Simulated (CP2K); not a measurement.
# AsH3 (SMILES [AsH3]): a first try and a second

Wanted: energy and forces of AsH3, rPW86PBE-D3(BJ)/DZVP-MOLOPT-PBE-GTH (core potential, ngrids 5, three body dispersion yes).

Program for the calculation: CP2K 2026.2.

2 further runs of the same task are left out: 1 that didn't finish, 1 set aside as unsound or not needed. Runs told in other sessions of the task aren't counted.

**Experimental background.**

The values below, all compiled in reference works, refer to gaseous AsH₃ unless AsD₃ is named. The equilibrium As–H distance from microwave and infrared spectroscopy is 1.511 Å, with an equilibrium H–As–H angle of 92.1° [7]; this geometry is the direct counterpart of an optimised structure. Other compiled distances are 152 pm [6] and 1.5192 ± 0.002 Å, the latter being the lower end of a reported range [5]. Other values for the angle are 91.8° [8] and 91.6° [9]. A rotational constant of 3.723 cm⁻¹ is also listed [15], but it is an old value and lies below the usual B₀, near 3.75 cm⁻¹. The dipole moment is given as 0.22 D [13], which agrees with the usual value, and as 0.20 D [14], which is slightly low. The ⁷⁵As quadrupole coupling constant e²Qq is −160.1 ± 0.4 MHz in AsH₃ and −165.9 ± 0.4 MHz in AsD₃ [13]. Both are old values, and later work on AsH₃ gives a magnitude larger by roughly 2 to 3 MHz, well outside the quoted uncertainty.

The fundamentals of AsH₃ are listed as ν₁ = 2116, ν₂ = 905, ν₃ = 2123 and ν₄ = 1003 cm⁻¹ [13]. A second set, from infrared and Raman spectra of the gas, has ν₁ = 2122, ν₂ = 906 and ν₄ = 1005 cm⁻¹ [12]. For ν₁ the lower value is the closer to modern work, while both values of ν₄ are a few cm⁻¹ too high. For AsD₃ the fundamentals are ν₁ = 1523, ν₂ = 660, ν₃ = 1529 and ν₄ = 714 cm⁻¹ [13]. Anharmonicity matters most for the stretches: harmonic frequencies should lie above the observed ones by roughly 90 cm⁻¹ in AsH₃ and by about half as much in AsD₃. Ultraviolet photoelectron spectroscopy gives two sets of energies for ionisation from the 2a₁ orbital, which leaves the ion in its ²A₁ state. The adiabatic values are 9.89 ± 0.01 and 10.06 ± 0.03 eV, and the vertical ones 10.51 ± 0.01 and 10.58 ± 0.02 eV [11]. The adiabatic pair thus differs by 0.17 eV, far more than the stated uncertainties. For the ²E ion state the adiabatic and vertical energies are 11.9 ± 0.1 and 12.9 ± 0.1 eV [11]. The ultraviolet absorption of the neutral molecule has a maximum at 183 nm [10]. The enthalpy of formation from the elements at 298 K is 15.88 kcal/mol [1], also given as 15.9 kcal/mol [2]; at 0 K it is 17.70 kcal/mol [3]. The standard molar entropy at 298.15 K is 222.78 J/(mol K) [4]. The dissociation energy of the H₂As–H bond is listed as 319.2 kJ/mol [10], which is best read as a bond enthalpy near room temperature. A static well depth would be higher by roughly 20 kJ/mol, mainly because zero-point energy is lost when the bond breaks.

Sources

[1] a printed reference work, on standard thermochemical properties of inorganic compounds
[2] a printed reference work, on standard thermodynamic properties of elements and inorganic compounds
[3] a printed reference work, on standard thermochemical data for arsenic and barium compounds
[4] a printed reference work, on thermodynamic functions of common elements and compounds
[5] a printed reference work, on bonding and structure of organoarsenic and organoantimony compounds
[6] a printed reference work, on bonding and hybridisation in main-group hydrides
[7] a printed reference work, on gas-phase structures of small inorganic molecules
[8] a printed reference work, on bond lengths and angles of gas-phase molecules
[9] a printed reference work, on XH stretching frequencies of simple hydrides
[10] a printed reference work, on structure and properties of AH3 type molecules
[11] a printed reference work, on ultraviolet photoelectron ionization energies of small molecules
[12] a printed reference work, on spectroscopy and analysis of organoarsenic and related compounds
[13] a printed reference work, on properties of arsenic, antimony and bismuth trihydrides
[14] a printed reference work, on dipole moments and liquid properties of inorganic substances
[15] a printed reference work, on rotational constants and geometries of four-atomic molecules

This is context; the session makes no direct comparison.

## Step 1: Starting point

AsH3 has 4 atoms, charge 0, and is taken as a singlet. As SMILES, `[AsH3]`. The coordinates come from a PBE0-D4/def2-TZVP relaxation.

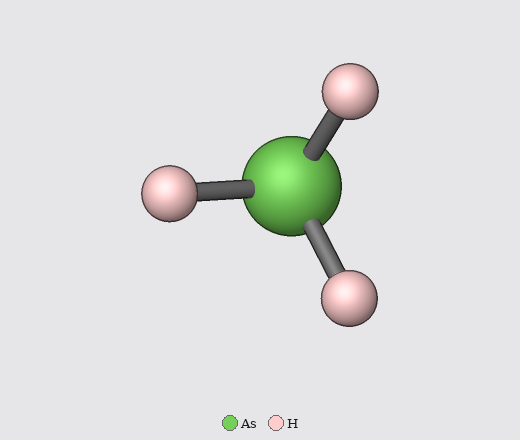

The structure, seen from a chosen angle (arsenic green, hydrogen pink).

## Step 2: First attempt

Input file gas.inp:

```
&GLOBAL
   PROJECT_NAME gas
   RUN_TYPE ENERGY_FORCE
   PRINT_LEVEL MEDIUM
&END GLOBAL
&FORCE_EVAL
   METHOD QUICKSTEP
   &DFT
      BASIS_SET_FILE_NAME BASIS_MOLOPT_UZH
      POTENTIAL_FILE_NAME GTH_POTENTIALS
      # Quickstep
      &QS
         METHOD GPW
         EPS_DEFAULT 1.0E-10
      &END QS
      # plane-wave cutoff in Ry
      &MGRID
         CUTOFF 320
         REL_CUTOFF 40
         NGRIDS 5
      &END MGRID
      # cluster boundary conditions
      &POISSON
         PERIODIC NONE
         POISSON_SOLVER MULTIPOLE
      &END POISSON
      # SCF settings
      &SCF
         SCF_GUESS ATOMIC
         EPS_SCF 1.0E-06
         MAX_SCF 4
         ADDED_MOS 3
         &DIAGONALIZATION
            ALGORITHM STANDARD
         &END DIAGONALIZATION
         &MIXING
            METHOD DIRECT_P_MIXING
            ALPHA 0.4
         &END MIXING
      &END SCF
      # exchange and correlation
      &XC
         &XC_FUNCTIONAL
            &GGA_X_RPW86
            &END GGA_X_RPW86
            &GGA_C_PBE
            &END GGA_C_PBE
         &END XC_FUNCTIONAL
         &VDW_POTENTIAL
            POTENTIAL_TYPE PAIR_POTENTIAL
            &PAIR_POTENTIAL
               TYPE DFTD3(BJ)
               PARAMETER_FILE_NAME dftd3.dat
               REFERENCE_FUNCTIONAL rPW86PBE
               R_CUTOFF 15
               CALCULATE_C9_TERM T
            &END PAIR_POTENTIAL
         &END VDW_POTENTIAL
      &END XC
      # extra output
      &PRINT
         &MOMENTS
            PERIODIC F
            REFERENCE COM
            MAX_MOMENT 1
         &END MOMENTS
         &MO ON
            ENERGIES T
            OCCUPATION_NUMBERS T
            NDIGITS 6
            &EACH
               QS_SCF 0
            &END EACH
            ADD_LAST NUMERIC
         &END MO
         &HIRSHFELD OFF
         &END HIRSHFELD
      &END PRINT
   &END DFT
   &SUBSYS
      &CELL
         ABC 9 8.3 8.8
         PERIODIC NONE
      &END CELL
      &COORD
         UNIT bohr
         As    -0.4078029     0.9214305    -0.6538452
         H      0.6612152     1.1910944     2.0019759
         H     -2.0182275    -1.3332018     0.1154623
         H      1.7648152    -0.7795120    -1.4635929
      &END COORD
      &TOPOLOGY
         &CENTER_COORDINATES
         &END CENTER_COORDINATES
      &END TOPOLOGY
      &KIND As
         BASIS_SET DZVP-MOLOPT-PBE-GTH-q5
         POTENTIAL GTH-PADE-q5
      &END KIND
      &KIND H
         BASIS_SET DZVP-MOLOPT-PBE-GTH-q1
         POTENTIAL GTH-PADE-q1
      &END KIND
   &END SUBSYS
   &PRINT
      &FORCES ON
      &END FORCES
   &END PRINT
&END FORCE_EVAL
```

Run with:

```bash
OMP_NUM_THREADS=1 cp2k.psmp -i gas.inp -o gas.out
```

What it wrote:

```text
CP2K| version string:                                       CP2K version 2026.2
 CP2K| Input file name                                                   gas.inp

 GLOBAL| Basis set file name                                    BASIS_MOLOPT_UZH
 GLOBAL| Potential file name                                      GTH_POTENTIALS
 GLOBAL| Coordinate file name                                      __STD_INPUT__
 GLOBAL| Method name                                                        CP2K
 GLOBAL| Project name                                                        gas
 GLOBAL| Run type                                                   ENERGY_FORCE
 GLOBAL| FFT library                                                       FFTW3
 GLOBAL| Diagonalization library                                       ScaLAPACK
 GLOBAL| Global print level                                               MEDIUM
 GLOBAL| Total number of message passing processes                             1
 GLOBAL| Number of threads for this process                                    1
 GLOBAL| CPU model name                                                  UNKNOWN

[... 187 lines left out ...]
  Step     Update method      Time    Convergence         Total energy    Change
[... 1 line left out ...]
  Decoupling Energy:                                               0.0002165779
[... 1 line left out ...]
  Decoupling Energy:                                               0.0001858974
[... 1 line left out ...]
  Decoupling Energy:                                               0.0001392933
[... 1 line left out ...]
  Decoupling Energy:                                               0.0001113344
[... 4 lines left out ...]
  Electronic density on regular grids:         -8.0000000001       -0.0000000001
  Core density on regular grids:                7.9999999987       -0.0000000013
  Total charge density on r-space grids:       -0.0000000014
  Total charge density g-space grids:          -0.0000000014

  Overlap energy of the core charge distribution:               0.00000127891803
  Self energy of the core charge distribution:                -17.79367148112155
  Core Hamiltonian energy:                                      4.48506132550021
  Hartree energy:                                               7.81486651345618
  Exchange-correlation energy:                                 -2.62837152429233
  Dispersion energy:                                           -0.00141251862657

  Total energy:                                                -8.12352640616603

 *******************************************************************************
 *   ___                                                                       *
 *  /   \                                                                      *
 * [ABORT]                                                                     *
 *  \___/     SCF run NOT converged. To continue the calculation regardless,   *
 *    |             please set the keyword IGNORE_CONVERGENCE_FAILURE.         *
 *  O/|                                                                        *
 * /| |                                                                        *
 * / \                                                            qs_scf.F:702 *
 *******************************************************************************

 ===== Routine Calling Stack =====

            4 scf_env_do_scf
            3 qs_energies
            2 qs_forces
            1 CP2K

Program received signal SIGABRT: Process abort signal.
```

Run time: 2.5 s. Hardware: 1 thread of Arm Neoverse V2, shared host; peak memory 0.45 GiB.

## Step 3: Diagnosis

No converged result was reached.

The log says `\___/     SCF run NOT converged. To continue the calculation regardless,`. What is wrong: few scf steps. Among its listed settings the sound run differs in this, and the input shows the rest: iteration cap 80 in place of 4.

## Step 4: The mended input

Input file molecule.inp:

```
&GLOBAL
  PROJECT molecule
  RUN_TYPE ENERGY_FORCE
  PRINT_LEVEL MEDIUM
&END

&FORCE_EVAL
  METHOD QS
  &DFT
    BASIS_SET_FILE_NAME BASIS_MOLOPT_UZH
    POTENTIAL_FILE_NAME GTH_POTENTIALS
    CHARGE 0
    MULTIPLICITY 1
    &QS
      METHOD GPW
      EPS_DEFAULT 1.0E-10
    &END
    # real-space grids
    &MGRID
      CUTOFF 320
      REL_CUTOFF 40
      NGRIDS 5
    &END
    # cluster boundary conditions
    &POISSON
      PERIODIC NONE
      POISSON_SOLVER MULTIPOLE
    &END
    &SCF
      SCF_GUESS ATOMIC
      EPS_SCF 1.0E-06
      MAX_SCF 80
      ADDED_MOS 3
      &DIAGONALIZATION
        ALGORITHM STANDARD
      &END
      &MIXING
        METHOD BROYDEN_MIXING
        ALPHA 0.3
        NBUFFER 8
      &END
    &END
    &XC
      &XC_FUNCTIONAL
        &GGA_X_RPW86
        &END
        &GGA_C_PBE
        &END
      &END
      &VDW_POTENTIAL
        POTENTIAL_TYPE PAIR_POTENTIAL
        &PAIR_POTENTIAL
          TYPE DFTD3(BJ)
          PARAMETER_FILE_NAME dftd3.dat
          REFERENCE_FUNCTIONAL rPW86PBE
          R_CUTOFF 15
          CALCULATE_C9_TERM T
        &END
      &END
    &END
    &PRINT
      &MOMENTS
        PERIODIC F
        REFERENCE COM
        MAX_MOMENT 1
      &END
      &MO ON
        ENERGIES T
        OCCUPATION_NUMBERS T
        NDIGITS 6
        &EACH
          QS_SCF 0
        &END
        ADD_LAST NUMERIC
      &END
      &HIRSHFELD OFF
      &END
    &END
  &END
  &SUBSYS
    # box in angstrom
    &CELL
      ABC [angstrom] 9 8.3 8.8
      PERIODIC NONE
    &END
    &COORD
      UNIT bohr
      As    -0.4078029     0.9214305    -0.6538452
      H      0.6612152     1.1910944     2.0019759
      H     -2.0182275    -1.3332018     0.1154623
      H      1.7648152    -0.7795120    -1.4635929
    &END
    &TOPOLOGY
      &CENTER_COORDINATES
      &END
    &END
    &KIND As
      BASIS_SET DZVP-MOLOPT-PBE-GTH-q5
      POTENTIAL GTH-PADE-q5
    &END
    &KIND H
      BASIS_SET DZVP-MOLOPT-PBE-GTH-q1
      POTENTIAL GTH-PADE-q1
    &END
  &END
  # extra output
  &PRINT
    &FORCES ON
    &END
  &END
&END
```

Run with:

```bash
OMP_NUM_THREADS=1 cp2k.psmp -i molecule.inp -o molecule.out
```

What it wrote:

```text
CP2K| version string:                                       CP2K version 2026.2
[...]
 GLOBAL| Method name                                                        CP2K
[...]
 GLOBAL| Run type                                                   ENERGY_FORCE
[...]
 DFT| Spin restricted Kohn-Sham (RKS) calculation                            RKS
 DFT| Multiplicity                                                             1
[...]
 DFT| Charge                                                                   0
[...]
 FUNCTIONAL| GGA_C_PBE:
[...]
 FUNCTIONAL| GGA_X_RPW86:
[...]
 QS| Method:                                                                 GPW
[...]
 QS| Density cutoff [a.u.]:                                                160.0
[...]
 QS| Relative density cutoff [a.u.]:                                        20.0
[...]
                             - Atoms:                                          4
[...]
                             - Spherical basis functions:                     28
[...]
 Number of electrons:                                                          8
[...]
     1 NoMix/Diag. 0.30E+00    0.5     0.97915350        -7.9416684998 -7.94E+00
[...]
    17 Broy./Diag. 0.30E+00    0.6     0.00000075        -8.1709432855  6.26E-07
  *** SCF run converged in    17 steps ***
[...]
  Overlap energy of the core charge distribution:               0.00000127891803
  Self energy of the core charge distribution:                -17.79367148112155
  Core Hamiltonian energy:                                      4.46290184849698
  Hartree energy:                                               7.81039120212750
  Exchange-correlation energy:                                 -2.64915361530529
  Dispersion energy:                                           -0.00141251862657
  Total energy:                                                -8.17094328551090
[...]
                     Mulliken Population Analysis
 #  Atom  Element  Kind  Atomic population                           Net charge
       1     As       1          5.058646                             -0.058646
       2     H        2          0.980762                              0.019238
       3     H        2          0.980000                              0.020000
       4     H        2          0.980593                              0.019407
 # Total charge                              8.000000                 -0.000000
[...]
  Dipole moment [Debye]
    X=  0.1018631E+00 Y= -0.2412233E+00 Z=  0.1680446E+00  Total=      0.3111330
  Decoupling Energy:                                               0.0000786974
 ENERGY| Total FORCE_EVAL ( QS ) energy [hartree]             -8.170943498836747
 FORCES| Atomic forces [hartree/bohr]
 FORCES|   Atom     x               y               z               |f|
 FORCES|      1  3.45657063E-04 -8.23970594E-04  5.47628057E-04   1.04799944E-03
 FORCES|      2 -7.26851237E-04 -1.54598194E-03 -2.33172084E-03   2.89055271E-03
 FORCES|      3  2.49706306E-03  1.52597005E-03 -8.05746615E-05   2.92752469E-03
 FORCES|      4 -2.09676023E-03  8.44358530E-04  1.83842523E-03   2.91361496E-03
 FORCES| Sum     1.91086627E-05  3.76042550E-07 -2.62422126E-05
 FORCES| Total atomic force                                       3.24643823E-05
[...]
```

Run time: 11 s. Hardware: 1 thread of Arm Neoverse V2, shared host; peak memory 0.72 GiB.

## Step 5: Summary of results

Level: rPW86PBE-D3(BJ)/DZVP-MOLOPT-PBE-GTH (core potential, ngrids 5, three body dispersion yes).

| quantity | value |
| --- | --- |
| total energy | -8.17094 Eh |
| dipole moment | 0.31 D |
| HOMO energy | -6.87 eV |
| LUMO energy | -0.12 eV |
| HOMO–LUMO gap | 6.75 eV |
| dispersion energy | -3.71 kJ/mol |
| largest force on an atom | 0.151 eV/Å |
